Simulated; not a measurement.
# GaCl3 (SMILES [Cl][Ga]([Cl])[Cl]): r2SCAN/aug-cc-pVDZ

Aim: the vertical electron affinity of GaCl3 at r2SCAN/aug-cc-pVDZ, from 2 runs. 

The calculation is run with an electronic-structure code.

23 further runs of the same task are left out: 1 that didn't finish, 22 set aside as unsound or not needed.

**Experimental background.**

**Q: Which species do the values describe?**
A: They describe the GaCl$_3$ monomer in the gas, a planar molecule of $D_{3h}$ symmetry [2]. The vapour can also hold the chlorine-bridged dimer Ga$_2$Cl$_6$, whose bond lengths and frequencies are different and should not be compared with these.

**Q: How long is the Ga–Cl bond?**
A: Gas electron diffraction gives $2.110$ Å, a compiled value [2]. Vibrational averaging makes a diffraction distance of this kind slightly longer than the equilibrium bond length, and the more so in a hot vapour, so a calculated equilibrium length should come out somewhat shorter.

**Q: What are the vibrational frequencies?**
A: Compiled values for the gaseous monomer are $382\ \mathrm{cm^{-1}}$ for $\nu_1$ ($A_1'$), $145\ \mathrm{cm^{-1}}$ for $\nu_2$ ($A_2''$), $450\ \mathrm{cm^{-1}}$ for $\nu_3$ ($E'$) and $128\ \mathrm{cm^{-1}}$ for $\nu_4$ ($E'$) [3]. All four are old values, and that for $\nu_3$ appears to be rounded, so it is the loosest guide of the set. They are observed frequencies, not harmonic ones.

**Q: What does photoelectron spectroscopy show?**
A: Six bands are listed for the gas, with positions that are vertical ionisation energies. Four are assigned to chlorine $\pi$ orbitals, at $11.96$, $12.30$, $12.44$ and $13.20$ eV, and two to $\sigma$ bonding orbitals, at $13.96$ and $16.44$ eV [1]. The second and third bands lie only $0.14$ eV apart, so their order is a delicate matter for a calculation.

**Q: How closely should a calculation match these numbers?**
A: As compiled values, they suit a check of the general structure, the order of the modes and the pattern of ionisation energies, rather than a fine test of method.

Sources

[1] a printed reference work, on photoelectron spectra of gaseous metal halides and oxides
[2] a printed reference work, on gas-phase structures of small inorganic molecules
[3] a printed reference work, on vibrational frequencies of planar XY3 molecules and ions

The runs below aren't set against these values.

## 1. Starting point

GaCl3: 4 atoms, total charge 0, spin state singlet. SMILES: `[Cl][Ga]([Cl])[Cl]`. Geometry: relaxed at PBE0-D4/def2-TZVP.

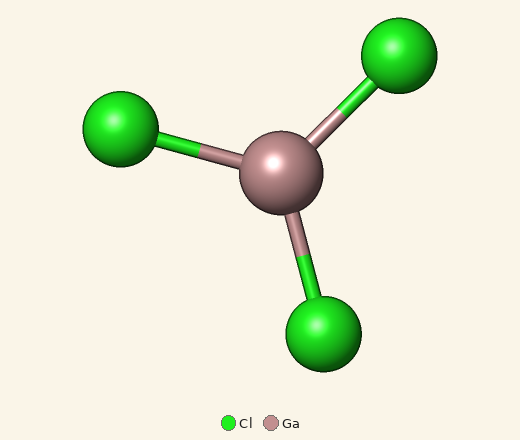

Viewed from a chosen angle; chlorine green, gallium pink.

## 2. A single-point energy at r2SCAN/aug-cc-pVDZ

File molecule.yaml:

```yaml
crystal:
  periodic: [false, false, false]
  atoms:
    - {symbol: Cl, position_ang: [0.866700, 0.371400, 1.887500]}
    - {symbol: Ga, position_ang: [0.013800, -0.015100, -0.005100]}
    - {symbol: Cl, position_ang: [-0.090300, -1.995000, -0.731600]}
    - {symbol: Cl, position_ang: [-0.734700, 1.578300, -1.171100]}
basis:
  gaussian:
    orbitals: aug-cc-pVDZ
hamiltonian:
  xc: r2scan
accuracy: high
output: {orbitals: {seedname: orbitals}}
```

Run with:

```bash
$ dft run molecule.yaml --threads 1 --pin off --max-ram 3480MiB --events-out events.jsonl --progress --plain --runs-dir runs
```

What it wrote:

```text
Warning: RAYON_NUM_THREADS=1 ignored (pool sized by the plan → 1); use --threads N
Functional definition: r2SCAN
  name "r2SCAN"
  parameter k0 = 0.174
  parameter k1 = 0.065
  parameter a1 = 4.9479
  exchange = r2scan_x(k0 = k0, k1 = k1, a1 = a1)
  correlation = r2scan_c
2315 factors; integrals over basis functions are off by at most 3.7e-9 eV
mean field evaluation 1: about -89946.0214 eV, gradient 2.4e1 eV
mean field evaluation 2: about -89945.2494 eV, gradient 2.9e1 eV
mean field evaluation 4: about -89947.4315 eV, gradient 4.1e-1 eV
mean field evaluation 8: about -89947.4229 eV, gradient 1.0e-2 eV
mean field evaluation 16: about -89947.4229 eV, gradient 9.4e-7 eV
mean field -89947.42294666 eV, -3305.5068247367 hartree, gradient 4.4e-8 eV, S^2 0.000000; 0 other end points of the search recorded, 0 dependent functions left out
reference -89947.42294812 eV, -3305.5068247903 hartree; 41, 41 occupied and 76, 76 virtual orbitals, 2315 factors
Total energy: -89947.42294812 eV, -3305.5068247903 hartree
```

It took 54 s on 1 thread of Arm Neoverse N1, shared host; peak memory 0.42 GiB.

## 3. The doublet anion at the same level

File input.yaml:

```yaml
crystal:
  periodic: [false, false, false]
  atoms:
    - symbol: Cl
      position_ang: [0.866700, 0.371400, 1.887500]
    - symbol: Ga
      position_ang: [0.013800, -0.015100, -0.005100]
    - symbol: Cl
      position_ang: [-0.090300, -1.995000, -0.731600]
    - symbol: Cl
      position_ang: [-0.734700, 1.578300, -1.171100]
basis:
  gaussian: {orbitals: aug-cc-pVDZ}
total_charge: -1
magnetization: {spin_polarized: true, initial_magnetization: 1}
hamiltonian: {xc: {name: r2SCAN}}
accuracy: high
output: {orbitals: {seedname: orbitals}}
```

Run with:

```bash
$ dft run input.yaml --threads 1 --pin off --max-ram 3480MiB --events-out events.jsonl --progress --plain --runs-dir runs
```

What it wrote:

```text
Warning: RAYON_NUM_THREADS=1 ignored (pool sized by the plan → 1); use --threads N
[... 7 set-up lines as earlier in the session ...]
2315 factors; integrals over basis functions are off by at most 3.7e-9 eV
mean field evaluation 1: about -89947.5952 eV, gradient 9.1e0 eV
mean field evaluation 2: about -89947.4614 eV, gradient 1.0e1 eV
mean field evaluation 4: about -89947.9593 eV, gradient 2.9e-1 eV
mean field evaluation 8: about -89947.9517 eV, gradient 4.3e-2 eV
mean field evaluation 16: about -89947.9517 eV, gradient 1.1e-4 eV
mean field evaluation 32: about -89946.2193 eV, gradient 7.1e0 eV
mean field evaluation 64: about -89947.3829 eV, gradient 1.3e0 eV
mean field -89947.95169461 eV, -3305.5262558654 hartree, gradient 4.5e-8 eV, S^2 0.753295; 8 other end points of the search recorded, 0 dependent functions left out
reference -89947.95171472 eV, -3305.5262566047 hartree; 42, 41 occupied and 75, 76 virtual orbitals, 2315 factors
Total energy: -89947.95171472 eV, -3305.5262566047 hartree
```

It took 3.6 min on 1 thread of Arm Neoverse N1, shared host; peak memory 0.68 GiB.

## 4. Results

Level: r2SCAN/aug-cc-pVDZ.

| quantity | value |
| --- | --- |
| singlet GaCl3: total energy | -3305.50682 Eh |
| singlet GaCl3: HOMO energy | -8.44 eV |
| singlet GaCl3: LUMO energy | -2.79 eV |
| singlet GaCl3: HOMO–LUMO gap | 5.66 eV |
| doublet anion: total energy | -3305.52626 Eh |
| doublet anion: HOMO energy (highest over α and β) | 1.49 eV |
| doublet anion: LUMO energy (lowest over α and β) | 2.11 eV |
| doublet anion: ⟨S²⟩ | 0.753 |
| vertical electron affinity (to the doublet anion) | 0.529 eV |

**Reading.** At fixed nuclei the extra electron is bound by 0.53 eV (12.2 kcal/mol). The HOMO (doublet anion) lies at positive energy, 1.49 eV, as semi-local functionals often give for anions; only total energies tell whether the electron is bound.
